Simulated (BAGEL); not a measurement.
**triplet F2 at 5 levels**

Aim: a comparison of 5 runs (UHF/STO-3G, ROHF/6-31G*, UHF/6-31G*, ROHF/cc-pVTZ, UHF/cc-pVTZ) of triplet F2. 

Program for the calculation: BAGEL 1.2.2.

9 further runs of the same task are left out: 9 set aside as unsound or not needed.

**What is known from experiment.**

The values below, for gaseous F₂ in its electronic ground state, are compiled in reference works and serve as a guide rather than as fine tests. The bond dissociation energy is given as 37.8 kcal/mol at 298 K [1], 156 kJ/mol [3] and 1.66 eV [2]. The last exceeds the usual zero-kelvin value of 1.60 eV by about the zero-point energy. A static calculation without spin–orbit coupling gives a well deeper than the zero-kelvin dissociation energy by about 0.09 eV: some 0.06 eV is zero-point energy, and 0.03 eV comes from the spin–orbit lowering of the two separated atoms. The dissociation enthalpy at 298 K lies about 0.04 eV above the zero-kelvin value.

The equilibrium bond length is 1.4119 Å from Raman spectroscopy [4], also listed as 1.41 Å [2]. An old value of 1.435 Å [5] is too long. The rotational constant, 0.89 cm⁻¹ [9], agrees with the shorter distance; the longer one would give about 0.86 cm⁻¹.

For the stretching vibration, the harmonic constant is 916.6 cm⁻¹ [2], and this is the number to set beside a harmonic calculation. An older value of 892 cm⁻¹ [8] lies near the observed fundamental, which anharmonicity places some 20 cm⁻¹ below the harmonic constant.

The first ionisation energy is 15.686 eV [2] or, rounded, 15.7 eV [6]; an old value of 15.83 eV [7] is high against the usual 15.7 eV. The electron affinity is 2.96 eV [10], an older value slightly below the usual 3.0–3.1 eV. It is to be compared with a calculation in which the anion is relaxed to its own, much longer bond length. The polarizability volume is 1.3 Å³ [11], a rounded older value.

Sources

[1] a printed reference work, on bond dissociation energies of gaseous molecules
[2] a printed reference work, on atomic polarizabilities and spectroscopic constants of diatomic molecules
[3] a printed reference work, on preparation and properties of halogen fluorides
[4] a printed reference work, on bond lengths and angles of gas-phase inorganic molecules
[5] a printed reference work, on semiempirical orbital calculations compared with observed diatomic molecules
[6] a printed reference work, on Hartree-Fock wave functions of diatomic molecules
[7] a printed reference work, on ionisation energies of atoms and small molecules
[8] a printed reference work, on real-space finite-difference calculations of diatomic molecules
[9] a printed reference work, on rotational energy levels and spectroscopy of linear molecules
[10] a printed reference work, on molecular dipole moments, polarizabilities and electron affinities
[11] a printed reference work, on intermolecular forces, dipole moments and molecular polarizabilities

The runs below aren't set against these values.

## Step 1: The system as given

The species is F2 (2 atoms), meant as a triplet with charge 0. SMILES of the parent species: `FF`. The coordinates come from a PBE0-D4/def2-TZVP relaxation. That shape belongs to the parent species and isn't relaxed for this state.

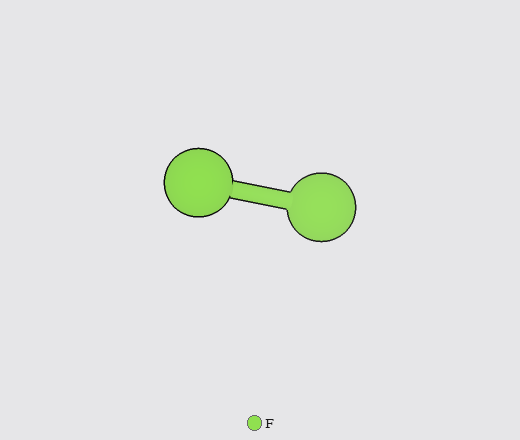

Viewed from a chosen angle; fluorine green.

## Step 2: A single-point energy at UHF/STO-3G (density fitting with qzvpp-jkfit) (run 1)

File input.json:

```json
{ "bagel": [

{
  "title": "molecule",
  "basis": "sto-3g",
  "df_basis": "qzvpp-jkfit",
  "angstrom": true,
  "geometry": [
    { "atom": "F", "xyz": [   -0.583900,    0.212400,   -0.295000 ] },
    { "atom": "F", "xyz": [    0.583900,   -0.212400,    0.295000 ] }
  ]
},
{ "title": "uhf", "nopen": 2 },
{ "title": "print", "file": "orbitals.molden", "orbitals": true }

]}
```

Run with:

```console
$ BAGEL_NUM_THREADS=1 BAGEL input.json > input.out
```

The log of the run:

```text
* using 1 threads per process

  ===============================================================
  ===============================================================

  *** Geometry ***

  { "atom" : "F", "xyz" : [     -1.103411,      0.401378,     -0.557469 ] },
  { "atom" : "F", "xyz" : [      1.103411,     -0.401378,      0.557469 ] },

  Number of auxiliary basis functions:      154

  Since a DF basis is specified, we compute 2- and 3-index integrals:
    o Being stored without compression. Storage requirement is 0.000 GB

  Number of basis functions:       10
  Number of electrons      :       18

    * METHOD: MOLECULE                             0.02

  *** Open-shell HF ***

  === Nuclear Repulsion ===
    31.1594507482

      * DIIS with orbital gradients will be used.

  === UHF iteration (sto-3g) ===
      0       -195.80086435          0.00191316           0.00
      1       -195.80089612          0.00045920           0.00
      2       -195.80089938          0.00014677           0.00
      3       -195.80089976          0.00000135           0.00
      4       -195.80089976          0.00000000           0.00
    * SCF iteration converged.

    * S^2 (UHF) is 2.0000

    * Permanent dipole moment:
           (    0.000000,    -0.000000,     0.000000) a.u.

    * METHOD: UHF                                  0.02

    * METHOD: PRINT                                0.00

  ===============================================================
```

Run time: 0.16 s. Hardware: 1 thread of Arm Neoverse V2, shared host.

## Step 3: The energy at ROHF/6-31G(d) (density fitting with qzvpp-jkfit, spherical functions) (run 2)

File input.json:

```json
{ "bagel" : [

{
  "title" : "molecule",
  "basis" : "6-31gs.json",
  "df_basis" : "qzvpp-jkfit",
  "angstrom" : true,
  "geometry" : [
    { "atom" : "F", "xyz" : [   -0.583900,    0.212400,   -0.295000 ] },
    { "atom" : "F", "xyz" : [    0.583900,   -0.212400,    0.295000 ] }
  ]
},
{ "title" : "rohf", "nopen" : 2 },
{ "title" : "print", "file" : "orbitals.molden", "orbitals" : true }

]}
```

The basis set 6-31G* is read from a file made from the Basis Set Exchange's data (not shown).

Run with:

```console
$ BAGEL_NUM_THREADS=1 BAGEL input.json > input.out
```

The log of the run:

```text
* using 1 threads per process

  ===============================================================
  ===============================================================

  *** Geometry ***

  { "atom" : "F", "xyz" : [     -1.103411,      0.401378,     -0.557469 ] },
  { "atom" : "F", "xyz" : [      1.103411,     -0.401378,      0.557469 ] },

  Number of auxiliary basis functions:      154

  Since a DF basis is specified, we compute 2- and 3-index integrals:
    o Being stored without compression. Storage requirement is 0.001 GB

  Number of basis functions:       28
  Number of electrons      :       18

    * METHOD: MOLECULE                             0.02

  *** Open-shell HF ***

  === Nuclear Repulsion ===
    31.1594507482

      * DIIS with orbital gradients will be used.

  === ROHF iteration (6-31gs.json) ===
      0       -198.50971833          0.02914613           0.00
      1       -198.52809632          0.00878494           0.00
      2       -198.52866397          0.00320109           0.00
      3       -198.52912962          0.00039649           0.00
      4       -198.52907664          0.00006356           0.00
      5       -198.52907442          0.00001676           0.00
      6       -198.52907446          0.00000123           0.00
      7       -198.52907463          0.00000036           0.00
      8       -198.52907464          0.00000004           0.00
      9       -198.52907464          0.00000001           0.00
     10       -198.52907465          0.00000000           0.00
    * SCF iteration converged.

    * S^2 (ROHF) is 2.0000

    * Permanent dipole moment:
           (    0.000000,    -0.000000,     0.000000) a.u.

    * METHOD: ROHF                                 0.04

    * METHOD: PRINT                                0.00

  ===============================================================
```

Run time: 0.18 s. Hardware: 1 thread of Arm Neoverse V2, shared host.

Run 3 isn't shown in full; the table further down has it.

## Step 4: The energy at ROHF/cc-pVTZ (density fitting with qzvpp-jkfit) (run 4)

File input.json:

```json
{ "bagel": [

{
  "title": "molecule",
  "basis": "cc-pvtz.json",
  "df_basis": "qzvpp-jkfit",
  "angstrom": true,
  "geometry": [
    { "atom": "F", "xyz": [      -0.583900,       0.212400,      -0.295000 ] },
    { "atom": "F", "xyz": [       0.583900,      -0.212400,       0.295000 ] }
  ]
},

{
  "title": "rohf",
  "nopen": 2
},

{
  "title": "print",
  "file": "orbitals.molden",
  "orbitals": true
}

]}
```

The basis set cc-pVTZ is read from a file made from the Basis Set Exchange's data (not shown).

Run with:

```console
$ BAGEL_NUM_THREADS=1 BAGEL input.json > input.out
```

The log of the run:

```text
* using 1 threads per process

  ===============================================================
  ===============================================================

  *** Geometry ***

  { "atom" : "F", "xyz" : [     -1.103411,      0.401378,     -0.557469 ] },
  { "atom" : "F", "xyz" : [      1.103411,     -0.401378,      0.557469 ] },

  Number of auxiliary basis functions:      154

  Since a DF basis is specified, we compute 2- and 3-index integrals:
    o Being stored without compression. Storage requirement is 0.004 GB

  Number of basis functions:       60
  Number of electrons      :       18

    * METHOD: MOLECULE                             0.02

  *** Open-shell HF ***

  === Nuclear Repulsion ===
    31.1594507482

      * DIIS with orbital gradients will be used.

  === ROHF iteration (cc-pvtz.json) ===
      0       -198.56557707          0.02323188           0.01
      1       -198.60614073          0.00805157           0.01
      2       -198.60976116          0.00371639           0.01
      3       -198.61145138          0.00034943           0.01
      4       -198.61132271          0.00007196           0.01
      5       -198.61131607          0.00001825           0.01
      6       -198.61131565          0.00000131           0.01
      7       -198.61131571          0.00000031           0.01
      8       -198.61131575          0.00000008           0.01
      9       -198.61131576          0.00000002           0.01
     10       -198.61131576          0.00000000           0.01
    * SCF iteration converged.

    * S^2 (ROHF) is 2.0000

    * Permanent dipole moment:
           (    0.000000,    -0.000000,     0.000000) a.u.

    * METHOD: ROHF                                 0.12

    * METHOD: PRINT                                0.01

  ===============================================================
```

It took 0.29 s on 1 thread of Arm Neoverse V2, shared host.

## Step 5: A single-point energy at UHF/cc-pVTZ (density fitting with qzvpp-jkfit) (run 5)

File job.json:

```json
{ "bagel": [

{
  "title": "molecule",
  "basis": "cc-pvtz.json",
  "df_basis": "qzvpp-jkfit",
  "angstrom": true,
  "geometry": [
    { "atom": "F", "xyz": [      -0.583900,       0.212400,      -0.295000 ] },
    { "atom": "F", "xyz": [       0.583900,      -0.212400,       0.295000 ] }
  ]
},

{ "title": "uhf", "nopen": 2 },

{ "title": "print", "file": "orbitals.molden", "orbitals": true }

]}
```

The basis set cc-pVTZ is read from a file made from the Basis Set Exchange's data (not shown).

Run with:

```console
$ BAGEL_NUM_THREADS=1 BAGEL job.json > job.out
```

The log of the run:

```text
* using 1 threads per process

  ===============================================================
  ===============================================================

  *** Geometry ***

  { "atom" : "F", "xyz" : [     -1.103411,      0.401378,     -0.557469 ] },
  { "atom" : "F", "xyz" : [      1.103411,     -0.401378,      0.557469 ] },

  Number of auxiliary basis functions:      154

  Since a DF basis is specified, we compute 2- and 3-index integrals:
    o Being stored without compression. Storage requirement is 0.004 GB

  Number of basis functions:       60
  Number of electrons      :       18

    * METHOD: MOLECULE                             0.02

  *** Open-shell HF ***

  === Nuclear Repulsion ===
    31.1594507482

      * DIIS with orbital gradients will be used.

  === UHF iteration (cc-pvtz.json) ===
      0       -198.56557707          0.02323188           0.01
      1       -198.62494490          0.00827122           0.01
      2       -198.63391880          0.00392773           0.01
      3       -198.63553210          0.00055585           0.01
      4       -198.63584663          0.00015074           0.01
      5       -198.63588258          0.00003724           0.01
      6       -198.63588474          0.00000362           0.01
      7       -198.63588479          0.00000109           0.01
      8       -198.63588480          0.00000018           0.01
      9       -198.63588480          0.00000006           0.01
     10       -198.63588480          0.00000001           0.01
     11       -198.63588480          0.00000000           0.01
    * SCF iteration converged.

    * S^2 (UHF) is 2.0372

    * Permanent dipole moment:
           (    0.000000,    -0.000000,     0.000000) a.u.

    * METHOD: UHF                                  0.12

    * METHOD: PRINT                                0.01

  ===============================================================
```

Wall time 0.28 s (1 thread of Arm Neoverse V2, shared host).

## Step 6: All runs side by side

```tsv
run	level	energy (Eh)	dipole moment (D)	⟨S²⟩	wall time
1	UHF/STO-3G (density fitting with qzvpp-jkfit)	-195.800900	0.00	2.000	0.16 s
2	ROHF/6-31G* (density fitting with qzvpp-jkfit, spherical functions)	-198.529075	0.00	2.000	0.18 s
3	UHF/6-31G* (density fitting with qzvpp-jkfit, spherical functions)	-198.550539	0.00	2.027	0.18 s
4	ROHF/cc-pVTZ (density fitting with qzvpp-jkfit)	-198.611316	0.00	2.000	0.29 s
5	UHF/cc-pVTZ (density fitting with qzvpp-jkfit)	-198.635885	0.00	2.037	0.28 s
```

## Step 7: Summary of results

| quantity | value |
| --- | --- |
| run 5: total energy | -198.63588 Eh |
| run 5: dipole moment | 0.00 D |
| run 5: ⟨S²⟩ | 2.037 |

In run 1 the basis is minimal, so the values are rough. All runs together took 1.1 s, the longest 0.29 s.
